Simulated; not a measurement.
# SiH3 (silyl radical) at U-revPBE/3-21G

What is the energy change on altering one bond length of SiH3 (silyl radical) at U-revPBE/3-21G? 

The calculation is run with an electronic-structure code.

53 further runs of the same task are left out: 53 set aside as unsound or not needed.

**Experimental background.**

The silyl radical is a pyramid of $C_{3v}$ symmetry with three Si–H bonds and an unpaired electron in a silicon orbital of mixed 3s and 3p character; the values below are compiled ones from reference works. The 3p part of that orbital appears in ESR of the radical isolated in krypton, where the $^{29}\mathrm{Si}$ anisotropic coupling constant $B$ has a magnitude of $24$ G [5]. The isotropic $^{1}\mathrm{H}$ coupling of the matrix-trapped radical is $8.1$ G [6]. In krypton the radical rotates, and the observed $g_\perp = 2.005$ and $g_\parallel = 2.007$ [5] are motional averages, not the principal values of a fixed molecule.

The pyramid inverts through a planar form, and its umbrella mode $\nu_2$ ($A_1$) lies at $727.9\ \mathrm{cm^{-1}}$ in the gas [4]. This is an anharmonic interval in a double-well potential, so a harmonic frequency computed at the pyramidal minimum should lie above it.

For the energy of the bonds, the enthalpy of formation of the gas at $298$ K is given as $205.4 \pm 13$ kJ/mol [1] and as $200.4 \pm 2.5$ kJ/mol [2], which agree within their uncertainties. The $\mathrm{H_2Si{-}H}$ dissociation energy is listed as $268$ kJ/mol [3], which is low against the usual value of about $290$ kJ/mol and is doubtful as a benchmark. Adding an electron to the half-filled orbital releases $1.406$ eV, the electron affinity [3].

Sources

[1] a printed reference work, on heats of formation of free radicals
[2] a printed reference work, on enthalpies of formation of free radicals
[3] a printed reference work, on structure and properties of AH3 type molecules
[4] a printed reference work, on vibrational frequencies of pyramidal XH3 molecules
[5] a printed reference work, on ESR of matrix-isolated Group IV hydride radicals
[6] a printed reference work, on EPR hyperfine couplings of small inorganic radicals

The runs below aren't set against these values.

### 1 Starting point

The species is SiH3 (4 atoms), meant as a doublet with charge 0. SMILES: `[SiH3]`. The shape is that of a PBE0-D4/def2-TZVP optimisation.

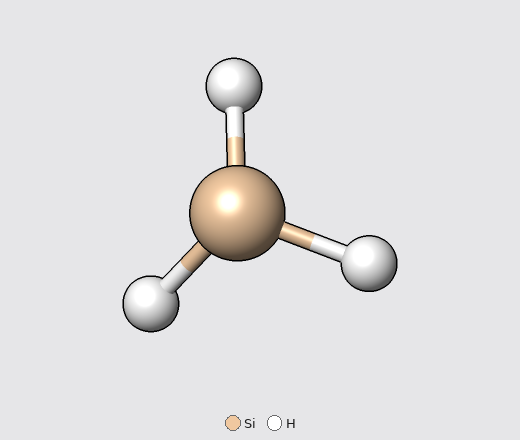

The structure, seen from a chosen angle (silicon light orange, hydrogen white).

### 2 The energy at U-revPBE/3-21G

Contents of in.yaml:

```yaml
crystal:
  periodic: [false, false, false]
  atoms:
    - symbol: Si
      position_ang: [0.293780, -0.026900, -0.164030]
    - symbol: H
      position_ang: [0.559150, 0.665300, 1.123900]
    - symbol: H
      position_ang: [-0.224040, -1.401650, 0.060130]
    - symbol: H
      position_ang: [-0.628890, 0.763250, -1.019990]
basis:
  gaussian: {orbitals: 3-21G.json}
magnetization: {spin_polarized: true, initial_magnetization: 1}
hamiltonian: {xc: {name: revPBE}}
accuracy: high
```

The basis set 3-21G is read from a file made from the Basis Set Exchange's data (not shown).

Run with:

```bash
dft run in.yaml --threads 1 --pin off --max-ram 3480MiB --events-out events.jsonl --progress --plain --runs-dir runs
```

Log:

```text
Warning: RAYON_NUM_THREADS=1 ignored (pool sized by the plan → 1); use --threads N
Functional definition: revPBE
  name "revPBE"
  parameter kappa = 1.245
  parameter beta = 0.06672455060314922
  exchange = pbe_x(kappa = kappa, mu = beta*pi^2/3)
  correlation = pbe_c(beta = beta)
377 factors; integrals over basis functions are off by at most 3.0e-9 eV
mean field evaluation 1: about -7880.7308 eV, gradient 4.7e0 eV
mean field evaluation 2: about -7880.9154 eV, gradient 1.4e0 eV
mean field evaluation 4: about -7880.9227 eV, gradient 2.6e-1 eV
mean field evaluation 8: about -7880.9234 eV, gradient 2.4e-3 eV
mean field evaluation 16: about -7880.9234 eV, gradient 2.0e-8 eV
mean field -7880.92336318 eV, -289.6185917151 hartree, gradient 2.0e-8 eV, S^2 0.751942; 0 other end points of the search recorded, 0 dependent functions left out
reference -7880.92336645 eV, -289.6185918355 hartree; 9, 8 occupied and 10, 11 virtual orbitals, 377 factors
Total energy: -7880.92336645 eV, -289.6185918355 hartree
```

Wall time 1 s (1 thread of Arm Neoverse V1, shared host); peak memory 0.11 GiB.

### 3 The distorted shape, same level

Contents of input.yaml:

```yaml
crystal:
  periodic: [false, false, false]
  atoms:
    - {symbol: Si, position_ang: [0.227429, -0.199971, -0.486052]}
    - {symbol: H, position_ang: [0.559150, 0.665300, 1.123900]}
    - {symbol: H, position_ang: [-0.290391, -1.574721, -0.261892]}
    - {symbol: H, position_ang: [-0.695241, 0.590179, -1.342012]}
basis:
  gaussian:
    orbitals: 3-21G.json
magnetization:
  spin_polarized: true
  initial_magnetization: 1
hamiltonian:
  xc: {name: revPBE}
accuracy: high
```

The basis set 3-21G is read from a file made from the Basis Set Exchange's data (not shown).

Run with:

```bash
dft run input.yaml --threads 1 --pin off --max-ram 3480MiB --events-out events.jsonl --progress --plain --runs-dir runs
```

Log (excerpt; [...] marks lines left out):

```text
Warning: RAYON_NUM_THREADS=1 ignored (pool sized by the plan → 1); use --threads N
[... 6 set-up lines as earlier in the session ...]
376 factors; integrals over basis functions are off by at most 2.8e-9 eV
mean field evaluation 1: about -7880.1820 eV, gradient 4.2e0 eV
mean field evaluation 2: about -7880.3215 eV, gradient 1.6e0 eV
mean field evaluation 4: about -7880.3452 eV, gradient 8.6e-2 eV
mean field evaluation 8: about -7880.3360 eV, gradient 2.7e-3 eV
mean field evaluation 16: about -7880.3360 eV, gradient 5.8e-7 eV
mean field -7880.33600414 eV, -289.5970066687 hartree, gradient 2.4e-8 eV, S^2 0.751951; 0 other end points of the search recorded, 0 dependent functions left out
reference -7880.33600735 eV, -289.5970067864 hartree; 9, 8 occupied and 10, 11 virtual orbitals, 376 factors
Total energy: -7880.33600735 eV, -289.5970067864 hartree
```

Wall time 1.1 s (1 thread of Arm Neoverse V1, shared host); peak memory 0.11 GiB.

### 4 Outcome

At U-revPBE/3-21G:

| quantity | value |
| --- | --- |
| first shape: total energy | -289.61859 Eh |
| first shape: ⟨S²⟩ | 0.752 |
| distorted shape: total energy | -289.59701 Eh |
| distorted shape: ⟨S²⟩ | 0.752 |
| energy change with the Si1–H2 bond stretched from 1.486 to 1.858 Å | 0.587 eV |

What this shows: With the Si1–H2 bond stretched from 1.486 to 1.858 Å the energy rises by 0.59 eV (56.7 kJ/mol). The first shape isn't relaxed at this level, so the change isn't measured from a minimum.
